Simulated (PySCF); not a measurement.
**ClF (chlorine monofluoride) at HF/6-31G(d) (spherical functions)**

What is the vertical singlet–triplet gap of ClF (chlorine monofluoride) at HF/6-31G* (spherical functions)? Input form: a Python script.

Program for the calculation: PySCF 2.14.0.

**What is known from experiment.**

These values for the free ClF molecule come from reference works and suit a general check of a calculation better than a fine test.

The equilibrium Cl–F distance is given as $1.63$ Å [4], and a second compilation has $1.6281$ Å [5]. The two agree on rounding, and the equilibrium distance can be set directly beside a computed energy minimum.

For the bond dissociation energy, the compiled values are $61.0$ kcal/mol at 298 K [1], $60.5$ kcal/mol [2] and $60.3$ kcal/mol [3], a span of $0.7$ kcal/mol. A static bond energy computed without spin-orbit coupling lies above the 0 K dissociation energy by roughly 2 kcal/mol, about half of it zero-point energy and half the spin-orbit lowering of the free atoms, while the 298 K enthalpy is itself roughly 1 kcal/mol above the 0 K value.

The formation enthalpies agree less well. At 298 K one compilation gives $-13.5$ kcal/mol [10] and another $-50.3$ kJ/mol [11], or about $-12$ kcal/mol; an old value for 0 K is $-12.12 \pm 0.6$ kcal/mol [9]. The quantity hardly changes between these temperatures, so all three can be compared. Taken with the well-known enthalpies of the free atoms, the 298 K bond energy implies about $-13$ kcal/mol, which favours the more negative figure; the other two are doubtful.

The dipole moment is $0.88$ D [4] or $0.89$ D [6], which tests the magnitude of a computed dipole to about a hundredth of a debye.

The quadrupole coupling constant $eqQ$ of $^{35}$Cl is $-146.0$ MHz [8], and the same magnitude appears unsigned in another compilation [7]. A computed field gradient at chlorine must first be converted with a nuclear quadrupole moment, whose adopted value affects the comparison.

Sources

[1] a printed reference work, on bond dissociation energies of gaseous molecules
[2] a printed reference work, on bond properties of heteronuclear diatomic molecules
[3] a printed reference work, on bond lengths and energies of heteronuclear diatomics
[4] a printed reference work, on bond lengths and dipole moments of small molecules
[5] a printed reference work, on bond force constants and lengths of diatomic molecules
[6] a printed reference work, on preparation and properties of halogen fluorides
[7] a printed reference work, on nuclear quadrupole coupling in diatomic halides
[8] a printed reference work, on nuclear quadrupole coupling constants in molecules
[9] a printed reference work, on enthalpies of formation of small gas molecules
[10] a printed reference work, on thermodynamic properties of gaseous interhalogen compounds
[11] a printed reference work, on standard thermodynamic properties of inorganic substances

The runs below aren't set against these values.

### 1 The structure to begin with

ClF has 2 atoms, charge 0, and is taken as a singlet. As SMILES, `FCl`. Geometry: relaxed at GFN2-xTB.

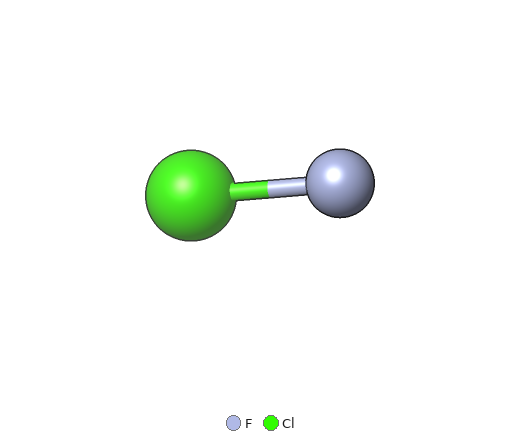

Viewed from a chosen angle; fluorine light blue, chlorine green.

### 2 The energy at HF/6-31G(d) (spherical functions)

run.py reads:

```python
from pyscf import gto

system = gto.Mole()
system.atom = [
    ('F', (0.000000, 0.000000, 0.000000)),
    ('Cl', (0.000000, 0.000000, 1.682250)),
]
system.basis = '6-31g*'
system.max_memory = 1860
system.verbose = 3
system.build()

mf = system.RHF()
mf.conv_tol = 1e-10
mf.kernel()
if not mf.converged:
    mf = mf.newton().run(mf.mo_coeff, mf.mo_occ)

e_final = mf.e_tot
print(f'total energy: {e_final:.8f} hartree')
```

The run is started by

```bash
$ OMP_NUM_THREADS=1 python run.py
```

Log:

```text
converged SCF energy = -558.813711832493
total energy: -558.81371183 hartree
```

Run time: 0.84 s. Hardware: 1 thread of Arm Neoverse V1, shared host; peak memory 0.12 GiB.

### 3 The triplet

job.py reads:

```python
from pyscf import gto, scf

molecule = gto.M(
    atom=[
    ('F', (0.000000, 0.000000, 0.000000)),
    ('Cl', (0.000000, 0.000000, 1.682250)),
],
    basis='6-31g*',
    verbose=3,
    max_memory=1860,
    spin=2,
)

mf = scf.UHF(molecule)
mf.conv_tol = 1e-10
mf.kernel()
if not mf.converged:
    mf = mf.newton().run(mf.mo_coeff, mf.mo_occ)

e_final = mf.e_tot
print(f'total energy: {e_final:.8f} hartree')
```

The run is started by

```bash
$ OMP_NUM_THREADS=1 python job.py
```

Log:

```text
WARN: HOMO -0.173279667061577 >= LUMO -0.402491457712043

converged SCF energy = -558.717010233279  <S^2> = 2.0164057  2S+1 = 3.0109173
total energy: -558.71701023 hartree
```

Wall time 0.72 s (1 thread of Arm Neoverse V1, shared host); peak memory 0.1 GiB.

### 4 What came out

At HF/6-31G* (spherical functions):

```
                                        quantity          value
                           singlet: total energy  -558.81371 Eh
                          singlet: dipole moment         1.39 D
                            singlet: HOMO energy      -13.46 eV
                            singlet: LUMO energy        1.48 eV
                          singlet: HOMO–LUMO gap       14.94 eV
                           triplet: total energy  -558.71701 Eh
                          triplet: dipole moment         1.71 D
     triplet: HOMO energy (highest over α and β)      -10.81 eV
      triplet: LUMO energy (lowest over α and β)       -1.25 eV
                                   triplet: ⟨S²⟩          2.016
vertical energy of the triplet above the singlet       2.631 eV
```

At this shape the triplet lies 2.63 eV (254 kJ/mol) above the singlet.
